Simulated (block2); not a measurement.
# DMRG/ANO-RCC-MB run of SiF2 (SMILES F[Si]F)

What is the vertical singlet–triplet gap of SiF2 at DMRG/ANO-RCC-MB? The job is set up through a Python script.

Program for the calculation: block2 0.5.4.

4 further runs of the same task are left out: 1 that didn't finish, 3 set aside as unsound or not needed.

**What is known from experiment.**

The species is the free difluorosilylene molecule, with a singlet ground state, X ¹A₁. All values are taken from reference works.

Geometry offers the most direct comparison. Microwave spectroscopy gives an equilibrium Si–F distance of 1.590 Å and an equilibrium F–Si–F angle of 100.8° [5], which correspond to the minimum of a calculated potential surface. The effective r₀ angle is 101.0° [4]. The rotational constants A₀ = 1.021, B₀ = 0.294 and C₀ = 0.228 cm⁻¹ [4] belong to the ground vibrational level, so constants computed from a static geometry differ from them by vibrational averaging.

For the gas, the symmetric stretch is given as 853 cm⁻¹ and the bend as 344 cm⁻¹ [3]. A second compilation puts the bend at 345 cm⁻¹, listed with matrix data but possibly from gas-phase work, and the symmetric and antisymmetric stretches of the matrix-isolated molecule at 851.5 and 864.6 cm⁻¹ [2]. These are observed fundamentals. Harmonic frequencies should lie above them, by roughly 10 cm⁻¹ for the stretches and less for the bend. The matrix values also contain a shift due to the host, which a calculation on the free molecule leaves out.

The electric dipole moment of the singlet is 1.23 ± 0.02 D [1].

Two excited states have r₀ structures from electronic spectroscopy. The triplet ³B₁ has a bond length of 1.586 Å and an angle of 113.1°, and the singlet ¹B₁ has 1.601 Å and 115.9° [3]. The origin T₀₀ of the triplet lies 26319.478 cm⁻¹ above the ground state [3]. It connects the lowest vibrational levels of the two states, so its counterpart is the adiabatic energy difference corrected for the change in zero-point energy, not the vertical excitation energy. The singlet A ¹B₁ is excited from the ground state at 225 nm in laser-induced fluorescence on fluorine-containing plasmas [6]. That wavelength marks a vibronic transition and is likewise no measure of the vertical energy.

The enthalpy of formation is much less settled. The values for the gas are −638 ± 6 kJ/mol at 298 K [9], −619 ± 17 kJ/mol from tensimetric work [7], −587.85 kJ/mol [8] and −582 kJ/mol from transpiration measurements [7]. The first two agree within their uncertainties. The last two are older values and carry less weight. With 56 kJ/mol between the extremes, the set can expose a gross error in a computed enthalpy but cannot rank good methods.

The first ionisation energy of 11.29 ± 0.1 eV, from retarding-potential-difference electron impact [10], is an old threshold. Later values are lower, near 10.8 eV, and it is a poor target for calculation.

Sources

[1] a printed reference work, on gas-phase electric dipole moments of inorganic molecules
[2] a printed reference work, on vibrational frequencies of triatomic metal halides
[3] a printed reference work, on spectroscopy of triatomic heavy carbene analogs
[4] a printed reference work, on rotational constants and geometry of small molecules
[5] a printed reference work, on gas-phase molecular structures of inorganic molecules
[6] a printed reference work, on laser-induced fluorescence detection of plasma species
[7] a printed reference work, on structures and heats of formation of silylenes
[8] a printed reference work, on thermochemical and exergy tables of inorganic chemicals
[9] a printed reference work, on enthalpies of formation of free radicals
[10] a printed reference work, on ionization and appearance potentials of silicon compounds

The runs below aren't set against these values.

**1. The system as given**

SiF2: 3 atoms, total charge 0, spin state singlet. SMILES: `F[Si]F`. The shape is that of a GFN2-xTB optimisation.

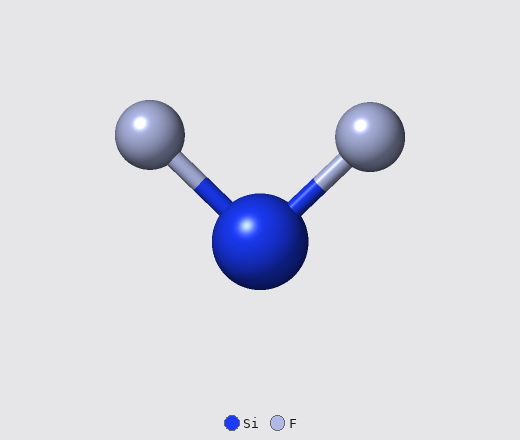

Viewed from a chosen angle; silicon blue, fluorine light blue.

**2. The energy at DMRG/ANO-RCC-MB**

Contents of run_dmrg.py:

```python
import numpy as np
from pyscf import cc, dft, gto, mcscf, mp, scf
from pyblock2._pyscf.ao2mo import integrals as itg
from pyblock2.driver.core import DMRGDriver, SymmetryTypes

mol = gto.M(atom="""
Si     0.004220    -0.007680    -0.744810
F      1.165930    -0.017340     0.380560
F     -1.170150     0.025020     0.364240
""", basis="ano-rcc-mb", charge=0, spin=0, verbose=3)
print("nao = %d" % (mol.nao))
mf = scf.RHF(mol)
mf.conv_tol = 1e-10
mf.max_cycle = 200
mf.kernel()
if not mf.converged:
    mf = mf.newton().run(mf.mo_coeff, mf.mo_occ)
print(f"reference energy = {mf.e_tot:.10f}")
ref = mf
pt = mp.MP2(ref, frozen=7).run()
mycc = cc.CCSD(ref, frozen=7)
mycc.max_cycle = 150
mycc.kernel()
print(f"E(MP2) = {pt.e_tot:.10f}")
if mycc.converged:
    print("E(CCSD) = %.10f" % (mycc.e_tot))
    print(f"E(CCSD(T)) = {mycc.e_tot + mycc.ccsd_t():.10f}")
    print("T1 = %.4f" % (mycc.get_t1_diagnostic()))
ks = dft.RKS(mol, xc="r2scan").set(conv_tol=1e-9, verbose=3).run()
if ks.converged:
    print(f"E(r2SCAN) = {ks.e_tot:.8f}")
ks = dft.RKS(mol, xc="b3lyp").set(conv_tol=1e-9, verbose=3).run()
if ks.converged:
    print(f"E(B3LYP) = {ks.e_tot:.8f}")
ks = dft.RKS(mol, xc="revpbe").set(conv_tol=1e-9, verbose=3).run()
if ks.converged:
    print("E(revPBE) = %.8f" % (ks.e_tot))
ncas, n_elec, spin, ecore, h1e, g2e, orb_sym = itg.get_rhf_integrals(mf, ncore=7, ncas=12, pg_symm=False, g2e_symm=1)
driver = DMRGDriver(scratch="./tmp", symm_type=SymmetryTypes.SU2, stack_mem=1500 << 20, n_threads=1)
idx = driver.orbital_reordering(h1e, g2e, method="fiedler")
print("orbital order:", idx.tolist())
h1e = h1e[np.ix_(idx, idx)]
g2e = g2e[np.ix_(idx, idx, idx, idx)]
orb_sym = np.array(orb_sym)[idx]
driver.initialize_system(n_sites=ncas, n_elec=n_elec, spin=spin, orb_sym=orb_sym)
mpo = driver.get_qc_mpo(h1e=h1e, g2e=g2e, ecore=ecore, iprint=0)
occs = np.array([1.7] * 9 + [0.3] * 3)[idx]
ket = driver.get_random_mps(tag="GS", bond_dim=12, nroots=1, occs=occs)
bond_dims = [12] * 3 + [25] * 3 + [50] * 2 + [100] * 3
noises = [0.001] * 3 + [0.0001] * 3 + [0.0001] * 2 + [1e-05] * 3 + [0]
thrds = [1e-07] * 11
e = driver.dmrg(mpo, ket, n_sweeps=17, tol=1e-06, bond_dims=bond_dims, noises=noises, thrds=thrds, iprint=1)
ms, dws, es = driver.get_dmrg_results()
print("DW = %.3e" % (dws[-1]))
print("E(final) = %.10f" % (e))
ci = mcscf.CASCI(mf, 12, (9, 9))
ci.fix_spin_(ss=0)
ci.fcisolver.conv_tol = 1e-10
ci.fcisolver.max_cycle = 200
ci.kernel()
print(f"FCI energy = {ci.e_tot:.10f}")
```

Command:

```console
python run_dmrg.py
```

The program printed:

```text
nao = 19
converged SCF energy = -487.61506894189
reference energy = -487.6150689419
E(RMP2) = -487.669906862406  E_corr = -0.0548379205157149
E(SCS-RMP2) = -487.670340434679  E_corr = -0.0552714927887475
E(CCSD) = -487.6781328558436  E_corr = -0.0630639139531578
E(MP2) = -487.6699068624
E(CCSD) = -487.6781328558
CCSD(T) correction = -0.00697909939916026
E(CCSD(T)) = -487.6851119552
T1 = 0.0180
converged SCF energy = -488.91722870943
E(r2SCAN) = -488.91722871
converged SCF energy = -489.047468085396
E(B3LYP) = -489.04746809
converged SCF energy = -488.905640323348
E(revPBE) = -488.90564032
orbital order: [9, 5, 6, 0, 1, 2, 11, 7, 8, 4, 3, 10]

Sweep =    0 | Direction =  forward | Bond dimension =   12 | Noise =  1.00e-03 | Dav threshold =  1.00e-07
Time elapsed =      0.144 | E =    -487.6622817435 | DW = 2.24391e-04

Sweep =    1 | Direction = backward | Bond dimension =   12 | Noise =  1.00e-03 | Dav threshold =  1.00e-07
Time elapsed =      0.292 | E =    -487.6789990517 | DE = -1.67e-02 | DW = 4.33635e-04

Sweep =    2 | Direction =  forward | Bond dimension =   12 | Noise =  1.00e-03 | Dav threshold =  1.00e-07
Time elapsed =      0.443 | E =    -487.6813990703 | DE = -2.40e-03 | DW = 6.50486e-04

Sweep =    3 | Direction = backward | Bond dimension =   25 | Noise =  1.00e-04 | Dav threshold =  1.00e-07
Time elapsed =      0.645 | E =    -487.6844087261 | DE = -3.01e-03 | DW = 2.44599e-05

Sweep =    4 | Direction =  forward | Bond dimension =   25 | Noise =  1.00e-04 | Dav threshold =  1.00e-07
Time elapsed =      0.911 | E =    -487.6848454339 | DE = -4.37e-04 | DW = 7.98920e-05

Sweep =    5 | Direction = backward | Bond dimension =   25 | Noise =  1.00e-04 | Dav threshold =  1.00e-07
Time elapsed =      1.164 | E =    -487.6849376659 | DE = -9.22e-05 | DW = 7.29731e-05

Sweep =    6 | Direction =  forward | Bond dimension =   50 | Noise =  1.00e-04 | Dav threshold =  1.00e-07
Time elapsed =      1.589 | E =    -487.6854184551 | DE = -4.81e-04 | DW = 3.39701e-06

Sweep =    7 | Direction = backward | Bond dimension =   50 | Noise =  1.00e-04 | Dav threshold =  1.00e-07
Time elapsed =      2.146 | E =    -487.6855029238 | DE = -8.45e-05 | DW = 7.31676e-06

Sweep =    8 | Direction =  forward | Bond dimension =  100 | Noise =  1.00e-05 | Dav threshold =  1.00e-07
Time elapsed =      3.082 | E =    -487.6855489200 | DE = -4.60e-05 | DW = 3.81205e-08

Sweep =    9 | Direction = backward | Bond dimension =  100 | Noise =  1.00e-05 | Dav threshold =  1.00e-07
Time elapsed =      4.256 | E =    -487.6855529998 | DE = -4.08e-06 | DW = 2.87948e-08

Sweep =   10 | Direction =  forward | Bond dimension =  100 | Noise =  1.00e-05 | Dav threshold =  1.00e-07
Time elapsed =      5.369 | E =    -487.6855530977 | DE = -9.79e-08 | DW = 5.65808e-08

Sweep =   11 | Direction = backward | Bond dimension =  100 | Noise =  0.00e+00 | Dav threshold =  1.00e-07
Time elapsed =      6.400 | E =    -487.6855531255 | DE = -2.78e-08 | DW = 2.83169e-09

DW = 2.832e-09
E(final) = -487.6855531255
CASCI E = -487.685553157581  E(CI) = -81.1360204568638  S^2 = 0.0000000
FCI energy = -487.6855531576
```

It took 14 s on 1 thread of Arm Neoverse V1, shared host; peak memory 0.3 GiB.

**3. The triplet: the energy at DMRG/ANO-RCC-MB**

Contents of job.py:

```python
import numpy as np
from pyscf import cc, dft, gto, lo, mcscf, mp, scf
from pyblock2._pyscf.ao2mo import integrals as itg
from pyblock2.driver.core import DMRGDriver, SymmetryTypes

geom = """
Si     0.00797464    -0.01451310    -1.40748691
F      2.20328838    -0.03276785     0.71915417
F     -2.21126302     0.04728095     0.68831384
"""
mol = gto.M(
    atom=geom,
    basis="ano-rcc-mb",
    unit="bohr",
    spin=2,
    verbose=3,
)
print("basis functions                = %d" % (mol.nao))
mf = scf.ROHF(mol)
mf.conv_tol = 1e-10
mf.max_cycle = 200
mf.kernel()
if not mf.converged:
    mf = mf.newton().run(mf.mo_coeff, mf.mo_occ)
print(f"reference energy               = {mf.e_tot:.10f}")
ref = scf.UHF(mol).run(mf.make_rdm1(), conv_tol=1e-10)
pt = mp.MP2(ref, frozen=7).run()
mycc = cc.CCSD(ref, frozen=7)
mycc.max_cycle = 150
mycc.kernel()
print("E(MP2)                         = %.10f" % (pt.e_tot))
if mycc.converged:
    print(f"E(CCSD)                        = {mycc.e_tot:.10f}")
    print(f"CCSD(T) total energy           = {mycc.e_tot + mycc.ccsd_t():.10f}")
ks = dft.UKS(mol, xc="r2scan").set(conv_tol=1e-9, verbose=3).run(mf.make_rdm1())
if ks.converged:
    print("E(r2SCAN)                      = %.8f" % (ks.e_tot))
ks = dft.UKS(mol, xc="b3lyp").set(conv_tol=1e-9, verbose=3).run(mf.make_rdm1())
if ks.converged:
    print(f"E(B3LYP)                       = {ks.e_tot:.8f}")
ks = dft.UKS(mol, xc="revpbe").set(conv_tol=1e-9, verbose=3).run(mf.make_rdm1())
if ks.converged:
    print("E(revPBE)                      = %.8f" % (ks.e_tot))
mo = mf.mo_coeff.copy()
for a, b in ((7, 15), (17, 19)):
    if b - a > 1:
        mo[:, a:b] = lo.Boys(mol, mo[:, a:b]).kernel()
mf.mo_coeff = mo
ncas, n_elec, spin, ecore, h1e, g2e, orb_sym = itg.get_rhf_integrals(mf, ncore=7, ncas=12, pg_symm=False, g2e_symm=1)
drv = DMRGDriver(scratch="./tmp", symm_type=SymmetryTypes.SU2, stack_mem=1500 << 20, n_threads=1)
idx = drv.orbital_reordering(h1e, g2e, method="fiedler")
print("orbital order:", idx.tolist())
h1e = h1e[np.ix_(idx, idx)]
g2e = g2e[np.ix_(idx, idx, idx, idx)]
orb_sym = np.array(orb_sym)[idx]
drv.initialize_system(n_sites=ncas, n_elec=n_elec, spin=spin, orb_sym=orb_sym)
mpo = drv.get_qc_mpo(h1e=h1e, g2e=g2e, ecore=ecore, iprint=0)
occs = np.array([1.8] * 8 + [1.0] * 2 + [0.2] * 2)[idx]
mps = drv.get_random_mps(tag="GS", bond_dim=12, nroots=1, occs=occs)
bond_dims = [12] * 4 + [25] * 2 + [50] * 4 + [100] * 2
noises = [0.001] * 4 + [0.0001] * 2 + [0.0001] * 4 + [1e-05] * 2 + [0]
thrds = [1e-07] * 12
e = drv.dmrg(mpo, mps, n_sweeps=18, tol=1e-06, bond_dims=bond_dims, noises=noises, thrds=thrds, iprint=2)
ms, dws, es = drv.get_dmrg_results()
print("DW                             = %.3e" % (dws[-1]))
print(f"E(final)                       = {e:.10f}")
dm1 = drv.get_1pdm(mps)
print("natural occupations            =", np.round(np.linalg.eigvalsh(dm1)[::-1], 5).tolist())
c_act = mf.mo_coeff[:, 7:19][:, idx]
dm_ao = c_act @ dm1 @ c_act.T + 2 * mf.mo_coeff[:, :7] @ mf.mo_coeff[:, :7].T
print("dipole moment (debye)          =", np.round(scf.hf.dip_moment(mol, dm_ao, verbose=0), 4).tolist())
print(f"largest bipartite entropy      = {max(drv.get_bipartite_entanglement(mps)):.4f}")
csf, coef = drv.get_csf_coefficients(mps, cutoff=0.1, iprint=1)
print(f"c0^2                           = {np.max(np.abs(coef)) ** 2:.4f}")
ci = mcscf.CASCI(mf, 12, (10, 8))
ci.fix_spin_(ss=2)
ci.fcisolver.conv_tol = 1e-10
ci.fcisolver.max_cycle = 200
ci.kernel()
print("exact diagonalisation          = %.10f" % (ci.e_tot))
```

Command:

```console
python job.py
```

The program printed:

```text
basis functions                = 19
converged SCF energy = -487.511811845548
reference energy               = -487.5118118455
converged SCF energy = -487.512656660428  <S^2> = 2.0045849  2S+1 = 3.0030551
E(UMP2) = -487.553006199519  E_corr = -0.0403495390907734
E(SCS-UMP2) = -487.552868080783  E_corr = -0.0402114203544854
E(UCCSD) = -487.5626964906996  E_corr = -0.05003983027149086
E(MP2)                         = -487.5530061995
E(CCSD)                        = -487.5626964907
UCCSD(T) correction = -0.00400817780274847
CCSD(T) total energy           = -487.5667046685

WARN: HOMO -0.166688214664448 >= LUMO -0.229338241579787

WARN: HOMO -0.165529777804181 >= LUMO -0.247595840173392

WARN: HOMO -0.171274242120568 >= LUMO -0.243574494908598

WARN: HOMO -0.171856019172247 >= LUMO -0.24405155322913

WARN: HOMO -0.171768834914769 >= LUMO -0.243900991004962

WARN: HOMO -0.171760780346289 >= LUMO -0.24388649203902

WARN: HOMO -0.171754464531785 >= LUMO -0.243875839383681

WARN: HOMO -0.171754576048265 >= LUMO -0.243881820617696

WARN: HOMO -0.171754528957685 >= LUMO -0.243882071472403

converged SCF energy = -488.803284248924  <S^2> = 2.0009082  2S+1 = 3.0006054
E(r2SCAN)                      = -488.80328425

WARN: HOMO -0.194113459344945 >= LUMO -0.236706777118044

WARN: HOMO -0.189323860993869 >= LUMO -0.241272659081802

[... 29 lines left out ...]
WARN: HOMO -0.157682786565057 >= LUMO -0.254606789066147
[... 50 lines left out ...]
 <-- Site =    5-   6 .. Mmps =   12 Ndav =   8 E =   -487.5370623979 Error = 7.70e-04 FLOPS = 8.53e+08 Tdav = 0.01 T = 0.04
[... 38 lines left out ...]
 <-- Site =    6-   7 .. Mmps =   12 Ndav =   5 E =   -487.5533793711 Error = 4.73e-04 FLOPS = 8.05e+08 Tdav = 0.00 T = 0.04
[... 38 lines left out ...]
 <-- Site =    7-   8 .. Mmps =   25 Ndav =   3 E =   -487.5628238931 Error = 1.07e-06 FLOPS = 1.47e+09 Tdav = 0.00 T = 0.02
[... 38 lines left out ...]
 <-- Site =    8-   9 .. Mmps =   31 Ndav =   2 E =   -487.5668270345 Error = 0.00e+00 FLOPS = 1.42e+09 Tdav = 0.00 T = 0.02
[... 38 lines left out ...]
 <-- Site =    9-  10 .. Mmps =   10 Ndav =   1 E =   -487.5672315248 Error = 0.00e+00 FLOPS = 7.10e+08 Tdav = 0.00 T = 0.01
[... 38 lines left out ...]
 <-- Site =   10-  11 .. Mmps =    3 Ndav =   1 E =   -487.5674341166 Error = 0.00e+00 FLOPS = 5.79e+08 Tdav = 0.00 T = 0.00
[... 24 lines left out ...]
 --> Site =    5-   6 .. Mmps =  100 Ndav =   3 E =   -487.5674427573 Error = 4.92e-07 FLOPS = 3.85e+09 Tdav = 0.10 T = 0.41
 --> Site =    6-   7 .. Mmps =  100 Ndav =   2 E =   -487.5674414239 Error = 1.59e-08 FLOPS = 3.63e+09 Tdav = 0.04 T = 0.33
 --> Site =    7-   8 .. Mmps =  100 Ndav =   1 E =   -487.5674413624 Error = 1.02e-17 FLOPS = 3.04e+09 Tdav = 0.01 T = 0.08
 --> Site =    8-   9 .. Mmps =   88 Ndav =   1 E =   -487.5674413624 Error = 8.17e-20 FLOPS = 2.14e+09 Tdav = 0.00 T = 0.05
 --> Site =    9-  10 .. Mmps =   52 Ndav =   1 E =   -487.5674413624 Error = 1.49e-20 FLOPS = 1.12e+09 Tdav = 0.00 T = 0.03
 --> Site =   10-  11 .. Mmps =   21 Ndav =   1 E =   -487.5674413624 Error = 2.44e-21 FLOPS = 2.87e+08 Tdav = 0.00 T = 0.01
[... 8 lines left out ...]
DW                             = 4.923e-07
E(final)                       = -487.5674427573
natural occupations            = [1.99951, 1.99905, 1.99432, 1.99418, 1.99184, 1.98922, 1.97932, 1.96645, 1.01267, 1.01221, 0.03241, 0.02882]
dipole moment (debye)          = [0.0157, -0.0308, -2.9922]
largest bipartite entropy      = 0.2766
mps center changed (temporarily)
DTRIE T =      0.001
Number of CSF =          1 (cutoff =       0.1)
Sum of weights of included CSF =    0.943130219275405

CSF          0 22220-0-2222  =    0.971148917146801
c0^2                           = 0.9431
CASCI E = -487.567444581380  E(CI) = -81.0180300446817  S^2 = 2.0000000
exact diagonalisation          = -487.5674445814
```

Run time: 17 s. Hardware: 1 thread of Arm Neoverse V1, shared host; peak memory 0.31 GiB.

**4. Outcome**

Level: DMRG/ANO-RCC-MB, 7 core orbitals frozen.

| quantity | value |
| --- | --- |
| run 1, DMRG/ANO-RCC-MB: total energy | -487.68555 Eh |
| run 1, DMRG/ANO-RCC-MB: T1 diagnostic of the CCSD step | 0.018 |
| triplet: total energy | -487.56744 Eh |
| triplet: dipole moment (of the density that the program reports) | 2.99 D |
| vertical energy of the triplet above the singlet | 3.214 eV |

At this shape the triplet lies 3.21 eV (310 kJ/mol) above the singlet. In a minimal basis such a difference can be off by several eV, whatever the method. The basis (run 1, DMRG/ANO-RCC-MB) was made for a relativistic Hamiltonian, but the run is non-relativistic. The basis (triplet) was made for a relativistic Hamiltonian, but the run is non-relativistic.
